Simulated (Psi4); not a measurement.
# DSD-PBEP86/def2-TZVP (density fitting for correlation) run of SiF2 (SMILES F[Si]F)

What is the vertical ionisation energy of SiF2 at DSD-PBEP86/def2-TZVP (density fitting for correlation)? 

Program for the calculation: Psi4 1.11.

**Experimental background.**

The species is the free difluorosilylene molecule, with a singlet ground state, X ¹A₁. All values are taken from reference works.

Geometry offers the most direct comparison. Microwave spectroscopy gives an equilibrium Si–F distance of 1.590 Å and an equilibrium F–Si–F angle of 100.8° [5], which correspond to the minimum of a calculated potential surface. The effective r₀ angle is 101.0° [4]. The rotational constants A₀ = 1.021, B₀ = 0.294 and C₀ = 0.228 cm⁻¹ [4] belong to the ground vibrational level, so constants computed from a static geometry differ from them by vibrational averaging.

For the gas, the symmetric stretch is given as 853 cm⁻¹ and the bend as 344 cm⁻¹ [3]. A second compilation puts the bend at 345 cm⁻¹, listed with matrix data but possibly from gas-phase work, and the symmetric and antisymmetric stretches of the matrix-isolated molecule at 851.5 and 864.6 cm⁻¹ [2]. These are observed fundamentals. Harmonic frequencies should lie above them, by roughly 10 cm⁻¹ for the stretches and less for the bend. The matrix values also contain a shift due to the host, which a calculation on the free molecule leaves out.

The electric dipole moment of the singlet is 1.23 ± 0.02 D [1].

Two excited states have r₀ structures from electronic spectroscopy. The triplet ³B₁ has a bond length of 1.586 Å and an angle of 113.1°, and the singlet ¹B₁ has 1.601 Å and 115.9° [3]. The origin T₀₀ of the triplet lies 26319.478 cm⁻¹ above the ground state [3]. It connects the lowest vibrational levels of the two states, so its counterpart is the adiabatic energy difference corrected for the change in zero-point energy, not the vertical excitation energy. The singlet A ¹B₁ is excited from the ground state at 225 nm in laser-induced fluorescence on fluorine-containing plasmas [6]. That wavelength marks a vibronic transition and is likewise no measure of the vertical energy.

The enthalpy of formation is much less settled. The values for the gas are −638 ± 6 kJ/mol at 298 K [9], −619 ± 17 kJ/mol from tensimetric work [7], −587.85 kJ/mol [8] and −582 kJ/mol from transpiration measurements [7]. The first two agree within their uncertainties. The last two are older values and carry less weight. With 56 kJ/mol between the extremes, the set can expose a gross error in a computed enthalpy but cannot rank good methods.

The first ionisation energy of 11.29 ± 0.1 eV, from retarding-potential-difference electron impact [10], is an old threshold. Later values are lower, near 10.8 eV, and it is a poor target for calculation.

Sources

[1] a printed reference work, on gas-phase electric dipole moments of inorganic molecules
[2] a printed reference work, on vibrational frequencies of triatomic metal halides
[3] a printed reference work, on spectroscopy of triatomic heavy carbene analogs
[4] a printed reference work, on rotational constants and geometry of small molecules
[5] a printed reference work, on gas-phase molecular structures of inorganic molecules
[6] a printed reference work, on laser-induced fluorescence detection of plasma species
[7] a printed reference work, on structures and heats of formation of silylenes
[8] a printed reference work, on thermochemical and exergy tables of inorganic chemicals
[9] a printed reference work, on enthalpies of formation of free radicals
[10] a printed reference work, on ionization and appearance potentials of silicon compounds

The runs below aren't set against these values.

## 1. The system as given

SiF2: 3 atoms, total charge 0, spin state singlet. As SMILES, `F[Si]F`. Geometry: relaxed at PBE0-D4/def2-TZVP.

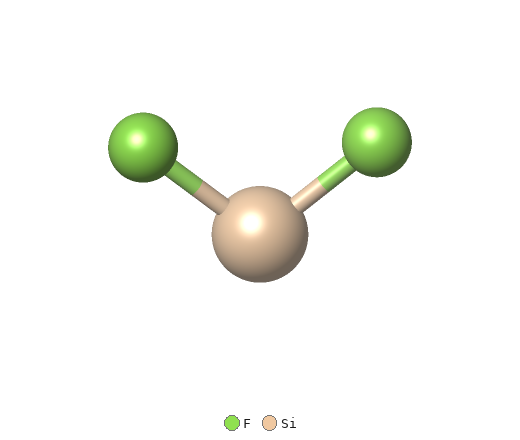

Viewed from a chosen angle; fluorine green, silicon light orange.

## 2. The energy at DSD-PBEP86/def2-TZVP (density fitting for correlation)

File calc.py:

```python
import psi4

psi4.set_memory(1600000000)
psi4.set_num_threads(1)
psi4.set_output_file('f2si.out', False)

molecule = psi4.geometry("""
0 1
F      0.31426145     2.35611053     0.43350317
Si    -1.12419807    -0.08768329    -0.62379859
F      0.80993662    -2.26842724     0.19029542
units bohr
symmetry c1
""")

options = {'basis': 'def2-TZVP', 'reference': 'rks', 'puream': True, 'e_convergence': 1e-09, 'd_convergence': 1e-08, 'scf_type': 'pk', 'dft_radial_points': 99, 'dft_spherical_points': 590, 'num_frozen_docc': 7}
psi4.set_options(options)

energy_value, wavefunction = psi4.energy('DSD-PBEP86', molecule=molecule, return_wfn=True)
print(f'total energy {energy_value:.8f} hartree = {energy_value * 27.211386:.5f} eV')
for k, v in sorted(psi4.core.scalar_variables().items()):
    print(f'{k:45s} {v:18.10f}')
```

On the command line:

```
$ python calc.py
```

f2si.out:

```text
[...]
  Running in c1 symmetry.
[...]
  Nuclear repulsion =  100.658413757844158
[...]
  Multiplicity = 1
[...]
  Nalpha       = 16
  Nbeta        = 16
[...]
    Number of basis functions: 99
[...]
   @RKS iter   1:  -488.46871412519147   -7.48350e-01   4.80148e-03 ADIIS/DIIS
[...]
   @RKS iter   9:  -488.53519622344157   -2.52953e-11   9.57072e-09 DIIS
[...]
    Orbital Energies [Eh]
    ---------------------
    Doubly Occupied:
       1A    -67.927593     2A    -25.741091     3A    -25.741081
       4A     -5.908151     5A     -4.096897     6A     -4.096394
       7A     -4.094013     8A     -1.480944     9A     -1.458768
      10A     -0.721675    11A     -0.652707    12A     -0.626315
      13A     -0.616361    14A     -0.587259    15A     -0.573613
      16A     -0.372073
[...]
  @RKS Final Energy:  -488.53519622344157
   => Energetics <=
    Nuclear Repulsion Energy =            100.6584137578441585
    One-Electron Energy =                -880.5344723474156581
    Two-Electron Energy =                 303.2321397661473839
    DFT Exchange-Correlation Energy =     -11.8912774000174721
    Empirical Dispersion Energy =           0.0000000000000000
    VV10 Nonlocal Energy =                  0.0000000000000000
    Total Energy =                       -488.5351962234415737
[...]
 Multipole Moments:
 ------------------------------------------------------------------------------------
     Multipole            Electronic (a.u.)      Nuclear  (a.u.)        Total (a.u.)
 ------------------------------------------------------------------------------------
 L = 1.  Multiply by 2.5417464519 to convert [e a0] to [Debye]
 Dipole X            :          0.3592174           -0.8292942           -0.4700767
 Dipole Y            :          0.0246287           -0.0568279           -0.0321992
 Dipole Z            :         -0.0000000            0.0000000           -0.0000000
 Magnitude           :                                                    0.4711782
[...]
```

On the terminal:

```text
total energy -488.84528775 hartree = -13302.15782 eV
CURRENT ENERGY                                   -488.8452877467
CURRENT REFERENCE ENERGY                         -488.5351962234
DD SOLVATION ENERGY                                 0.0000000000
DFT FUNCTIONAL TOTAL ENERGY                      -488.5351962234
DFT TOTAL ENERGY                                 -488.8452877467
DFT VV10 ENERGY                                     0.0000000000
DFT XC ENERGY                                     -11.8912774000
DOUBLE-HYBRID CORRECTION ENERGY                    -0.3100915233
DSD-PBEP86 DOUBLE-HYBRID CORRECTION ENERGY         -0.3100915233
DSD-PBEP86 TOTAL ENERGY                          -488.8452877467
GRID ELECTRONS ALPHA                               15.9999993728
GRID ELECTRONS BETA                                15.9999993728
GRID ELECTRONS TOTAL                               31.9999987455
NUCLEAR REPULSION ENERGY                          100.6584137578
ONE-ELECTRON ENERGY                              -880.5344723474
PCM POLARIZATION ENERGY                             0.0000000000
PE ENERGY                                           0.0000000000
SCF ITERATION ENERGY                             -488.5351962234
SCF ITERATIONS                                      9.0000000000
SCF TOTAL ENERGY                                 -488.5351962234
TWO-ELECTRON ENERGY                               303.2321397661
XC GRID RADIAL POINTS                              99.0000000000
XC GRID SPHERICAL POINTS                          590.0000000000
XC GRID TOTAL POINTS                           169136.0000000000
```

It took 7.8 s on 1 thread of Intel Xeon 6975P-C (Granite Rapids), shared host; peak memory 0.79 GiB.

## 3. The doublet cation

File f2si.inp:

```
memory 1.6 GB

molecule molecule1 {
  1 2
  F      0.166300     1.246800     0.229400
  Si    -0.594900    -0.046400    -0.330100
  F      0.428600    -1.200400     0.100700
  units angstrom
  symmetry c1
}

set {
  reference            uks
  puream               true
  e_convergence        1e-09
  d_convergence        1e-08
  scf_type             pk
  dft_radial_points    99
  dft_spherical_points 590
  num_frozen_docc      7
  maxiter              100
}

e_tot, wfn = energy('dsd-pbep86/def2-TZVP', return_wfn=True)
print_variables()
```

On the command line:

```
$ psi4 f2si.inp f2si.out -n 1
```

f2si.out:

```text
[...]
  Running in c1 symmetry.
[...]
  Nuclear repulsion =  100.658413605206476
[...]
  Multiplicity = 2
[...]
  Nalpha       = 16
  Nbeta        = 15
[...]
    Number of basis functions: 99
[...]
   @UKS iter   1:  -488.04622120717045   -3.25857e-01   4.88698e-03 DIIS/ADIIS
[...]
   @UKS iter  13:  -488.14438956628459   -5.22959e-12   3.21435e-09 DIIS
[...]
   @S^2 Observed:                7.545475897E-01
[...]
    Orbital Energies [Eh]
    ---------------------
    Alpha Occupied:
       1A    -68.319384     2A    -26.032675     3A    -26.032665
       4A     -6.293071     5A     -4.483438     6A     -4.482546
       7A     -4.478128     8A     -1.762965     9A     -1.739975
      10A     -1.012157    11A     -0.934887    12A     -0.905267
      13A     -0.888452    14A     -0.857611    15A     -0.846228
      16A     -0.749887
    Alpha Virtual:
      17A     -0.312112    18A     -0.205978    19A     -0.154339
      20A     -0.023282    21A      0.014413    22A      0.047013
      23A      0.051664    24A      0.061759    25A      0.074302
[...]
  @UKS Final Energy:  -488.14438956628459
   => Energetics <=
    Nuclear Repulsion Energy =            100.6584136052064764
    One-Electron Energy =                -870.5236418620762606
    Two-Electron Energy =                 293.5137391027998319
    DFT Exchange-Correlation Energy =     -11.7929004122145891
    Empirical Dispersion Energy =           0.0000000000000000
    VV10 Nonlocal Energy =                  0.0000000000000000
    Total Energy =                       -488.1443895662845875
[...]
 Multipole Moments:
 ------------------------------------------------------------------------------------
     Multipole            Electronic (a.u.)      Nuclear  (a.u.)        Total (a.u.)
 ------------------------------------------------------------------------------------
 L = 1.  Multiply by 2.5417464519 to convert [e a0] to [Debye]
 Dipole X            :         -1.1074343           -0.8292942           -1.9367285
 Dipole Y            :         -0.0758809           -0.0568279           -0.1327088
 Dipole Z            :         -0.0000000           -0.0000000           -0.0000000
 Magnitude           :                                                    1.9412699
[...]
```

Run time: 14 s. Hardware: 1 thread of Intel Xeon 6975P-C (Granite Rapids), shared host; peak memory 0.79 GiB.

## 4. Outcome

At DSD-PBEP86/def2-TZVP (density fitting for correlation), 7 core orbitals frozen:

| quantity | value |
| --- | --- |
| singlet SiF2: total energy | -488.84529 Eh |
| singlet SiF2: HOMO energy (SCF part's orbitals) | -10.12 eV |
| singlet SiF2: LUMO energy (SCF part's orbitals) | -0.26 eV |
| singlet SiF2: HOMO–LUMO gap (SCF part's orbitals) | 9.87 eV |
| doublet cation: total energy | -488.44231 Eh |
| doublet cation: HOMO energy (SCF part's orbitals) (highest over α and β) | -20.41 eV |
| doublet cation: LUMO energy (SCF part's orbitals) (lowest over α and β) | -11.18 eV |
| doublet cation: ⟨S²⟩ | 0.755 |
| vertical ionisation energy (to the doublet cation) | 10.966 eV |

What this shows: Removing an electron at fixed nuclei costs 10.97 eV (253 kcal/mol). −ε(HOMO) before ionisation, 10.12 eV, is 0.84 eV below this ionisation energy.
